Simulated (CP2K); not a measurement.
**C2HF3 (SMILES FC=C(F)F) at AM1**

Aim: the vertical singlet–triplet gap of C2HF3 at AM1, from 2 runs. 

Program for the calculation: CP2K 2026.2.

2 further runs of the same task are left out: 1 that didn't finish, 1 set aside as unsound or not needed.

**Experimental background.**

A reference work gives 0 K onsets for three dissociative photoionization channels of the gas. Formation of CHF₂⁺ + CF begins at 13.856 ± 0.007 eV, of CF⁺ + CHF₂ at 14.16 ± 0.03 eV, and of CHF⁺ + CF₂ at 14.54 ± 0.02 eV [1]. The first two channels give the same pair of fragments, which requires an atom to migrate between the carbons before the C–C bond breaks, and differ only in which fragment carries the charge, so their separation of 0.30 eV is the amount by which the ionisation energy of CF exceeds that of CHF₂. All three onsets include zero-point energy. The fragments hold less of it than the parent molecule, which places the onsets below purely electronic reaction energies by roughly 0.1–0.3 eV, more than the quoted uncertainties.

The gas-phase enthalpy of formation derived from photoionization onsets is −494.6 ± 4.8 kJ/mol at 0 K and −499.9 ± 4.8 kJ/mol at 298 K [1]. These are one determination expressed at two temperatures, not two independent results.

Reference works also give a first ionisation potential of 10.14 eV [2] and a proton affinity of 699.4 kJ/mol [3], the latter being the enthalpy released when the molecule takes up a proton.

For the magnitude of the electric dipole moment, two reference works give 1.32 D [4] and 1.40 D [5], a difference of 0.08 D, or about 6%. The higher value carries a lower accuracy grade in its source.

Sources

[1] a printed reference work, on dissociative photoionization thermochemistry of fluorinated ethenes
[2] a printed reference work, on ionization potentials of molecular species
[3] a printed reference work, on gas-phase proton affinities of small molecules
[4] a printed reference work, on electric dipole moments of small molecules
[5] a printed reference work, on selected electric dipole moments of small molecules

This is context; the session makes no direct comparison.

### 1 The system as given

C2HF3 has 6 atoms, charge 0, and is taken as a singlet. As SMILES, `FC=C(F)F`. The shape is that of a PBE0-D4/def2-TZVP optimisation.

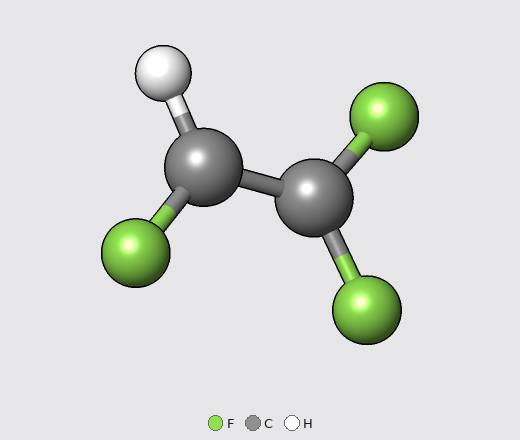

The structure, seen from a chosen angle (fluorine green, carbon grey, hydrogen white).

### 2 The energy at AM1

run.inp reads:

```
&GLOBAL
  PROJECT run
  RUN_TYPE ENERGY
  PRINT_LEVEL MEDIUM
&END GLOBAL

&FORCE_EVAL
  METHOD Quickstep
  &DFT
    # Quickstep
    &QS
      METHOD AM1
      EPS_DEFAULT 1.0E-10
      &SE
        &COULOMB
          CUTOFF [angstrom] 50
          RC_RANGE [angstrom] 0
        &END COULOMB
        &EXCHANGE
          CUTOFF [angstrom] 50
          RC_RANGE [angstrom] 0
        &END EXCHANGE
      &END SE
    &END QS
    # isolated system
    &POISSON
      PERIODIC NONE
      POISSON_SOLVER ANALYTIC
    &END POISSON
    &SCF
      SCF_GUESS ATOMIC
      EPS_SCF 1.0E-07
      MAX_SCF 150
      ADDED_MOS 2
      &DIAGONALIZATION
        ALGORITHM STANDARD
      &END DIAGONALIZATION
      &MIXING
        METHOD DIRECT_P_MIXING
        ALPHA 0.4
      &END MIXING
    &END SCF
    # extra output
    &PRINT
      &MOMENTS
        PERIODIC F
        REFERENCE COM
        MAX_MOMENT 1
      &END MOMENTS
      &MO ON
        ENERGIES T
        OCCUPATION_NUMBERS T
        NDIGITS 6
        &EACH
          QS_SCF 0
        &END EACH
        ADD_LAST NUMERIC
      &END MO
      &HIRSHFELD OFF
      &END HIRSHFELD
    &END PRINT
  &END DFT
  &SUBSYS
    # box in angstrom
    &CELL
      ABC 17.8 18.5 18.6
      PERIODIC NONE
    &END CELL
    &COORD
      F     -0.886000    -0.775600     1.311900
      C     -0.353300     0.181600     0.553600
      C      0.342700    -0.121300    -0.526600
      F      0.577800    -1.334100    -0.955300
      F      0.885500     0.787000    -1.303100
      H     -0.524600     1.198400     0.873400
    &END COORD
    &TOPOLOGY
      &CENTER_COORDINATES
      &END CENTER_COORDINATES
    &END TOPOLOGY
  &END SUBSYS
&END FORCE_EVAL
```

Started as:

```sh
$ OMP_NUM_THREADS=1 cp2k.psmp -i run.inp > run.out 2>&1
```

Standard output, shortened:

```text
CP2K| version string:                                       CP2K version 2026.2
[...]
 GLOBAL| Method name                                                        CP2K
[...]
 GLOBAL| Run type                                                         ENERGY
[...]
                             - Atoms:                                          6
[...]
                             - Spherical basis functions:                     21
[...]
 Number of electrons:                                                         30
[...]
     1 P_Mix/Diag. 0.40E+00    0.0     0.66199452       -57.7598297559 -5.78E+01
[...]
    18 DIIS/Diag.  0.13E-06    0.0     0.00000007       -63.3880836956 -7.11E-14
  *** SCF run converged in    18 steps ***
  Core-core repulsion energy [eV]:                           2292.97993040051415
  Core Hamiltonian energy [eV]:                             -2858.34961954871869
  Two-electron integral energy [eV]:                        -2319.01557645055345
  Electronic energy [eV]:                                   -4017.85740777399587
  Total energy [eV]:                                        -1724.87747737348104
  Atomic reference energy [eV]:                              1719.43754634529273
  Heat of formation [kcal/mol]:                              -125.44779961697685
[...]
 SE_DIPOLE| Moment [Debye]          0.16641618      -1.23332023      -0.32475376
 SE_DIPOLE| Derivative [a.u.]       0.00000000       0.00000000       0.00000000
 ENERGY| Total FORCE_EVAL ( QS ) energy [hartree]            -63.388083695636453
[...]
```

It took 0.97 s on 1 thread of Intel Xeon Platinum 8488C (Sapphire Rapids), shared host; peak memory 0.19 GiB.

### 3 The triplet at the same level

job.inp reads:

```
&GLOBAL
    PROJECT_NAME job
    RUN_TYPE ENERGY
    PRINT_LEVEL MEDIUM
&END GLOBAL
&FORCE_EVAL
    METHOD QUICKSTEP
    &DFT
        MULTIPLICITY 3
        SPIN_POLARIZED T
        &QS
            METHOD AM1
            EPS_DEFAULT 1.0E-10
            &SE
                &COULOMB
                    CUTOFF [angstrom] 50
                    RC_RANGE [angstrom] 0
                &END COULOMB
                &EXCHANGE
                    CUTOFF [angstrom] 50
                    RC_RANGE [angstrom] 0
                &END EXCHANGE
            &END SE
        &END QS
        &POISSON
            PERIODIC NONE
            POISSON_SOLVER ANALYTIC
        &END POISSON
        &SCF
            SCF_GUESS ATOMIC
            EPS_SCF 1.0E-07
            MAX_SCF 150
            ADDED_MOS 2
            &DIAGONALIZATION
                ALGORITHM STANDARD
            &END DIAGONALIZATION
            &MIXING
                METHOD DIRECT_P_MIXING
                ALPHA 0.4
            &END MIXING
        &END SCF
        &PRINT
            &MOMENTS
                PERIODIC F
                REFERENCE COM
                MAX_MOMENT 1
            &END MOMENTS
            &MO ON
                ENERGIES T
                OCCUPATION_NUMBERS T
                NDIGITS 6
                &EACH
                    QS_SCF 0
                &END EACH
                ADD_LAST NUMERIC
            &END MO
            &HIRSHFELD OFF
            &END HIRSHFELD
        &END PRINT
    &END DFT
    &SUBSYS
        &CELL
            ABC 17.8 18.5 18.6
            PERIODIC NONE
        &END CELL
        &COORD
            F     -0.886000    -0.775600     1.311900
            C     -0.353300     0.181600     0.553600
            C      0.342700    -0.121300    -0.526600
            F      0.577800    -1.334100    -0.955300
            F      0.885500     0.787000    -1.303100
            H     -0.524600     1.198400     0.873400
        &END COORD
        &TOPOLOGY
            &CENTER_COORDINATES
            &END CENTER_COORDINATES
        &END TOPOLOGY
    &END SUBSYS
&END FORCE_EVAL
```

Started as:

```sh
$ OMP_NUM_THREADS=1 cp2k.psmp -i job.inp > job.out 2>&1
```

Standard output, shortened:

```text
CP2K| version string:                                       CP2K version 2026.2
[...]
 GLOBAL| Method name                                                        CP2K
[...]
 GLOBAL| Run type                                                         ENERGY
[...]
                             - Atoms:                                          6
[...]
                             - Spherical basis functions:                     21
[...]
 Number of electrons:                                                         16
[...]
     1 P_Mix/Diag. 0.40E+00    0.0     0.42193139       -57.7598297559 -5.78E+01
[...]
   106 DIIS/Diag.  0.59E-07    0.0     0.00000007       -63.2620067862 -1.78E-13
  *** SCF run converged in   106 steps ***
  Core-core repulsion energy [eV]:                           2292.97993040051415
  Core Hamiltonian energy [eV]:                             -2858.02910978170939
  Two-electron integral energy [eV]:                        -2312.79514162622218
  Electronic energy [eV]:                                   -4014.42668059482048
  Total energy [eV]:                                        -1721.44675019430633
  Atomic reference energy [eV]:                              1719.43754634529273
  Heat of formation [kcal/mol]:                               -46.33334513519841
[...]
 SE_DIPOLE| Moment [Debye]          0.17477033      -0.97778985      -0.32278306
 SE_DIPOLE| Derivative [a.u.]       0.00000000       0.00000000       0.00000000
 ENERGY| Total FORCE_EVAL ( QS ) energy [hartree]            -63.262006786161372
[...]
```

Run time: 1.1 s. Hardware: 1 thread of Intel Xeon Platinum 8488C (Sapphire Rapids), shared host; peak memory 0.19 GiB.

### 4 Outcome

Level: AM1.

```
                                        quantity            value
                           singlet: total energy     -63.38808 Eh
                          singlet: dipole moment           1.29 D
                            singlet: HOMO energy        -10.14 eV
                            singlet: LUMO energy          0.01 eV
                          singlet: HOMO–LUMO gap         10.15 eV
                      singlet: heat of formation  -125.4 kcal/mol
                           triplet: total energy     -63.26201 Eh
                          triplet: dipole moment           1.04 D
     triplet: HOMO energy (highest over α and β)         -6.98 eV
      triplet: LUMO energy (lowest over α and β)         -1.47 eV
                      triplet: heat of formation   -46.3 kcal/mol
vertical energy of the triplet above the singlet         3.431 eV
```

At this shape the triplet lies 3.43 eV (79 kcal/mol) above the singlet.
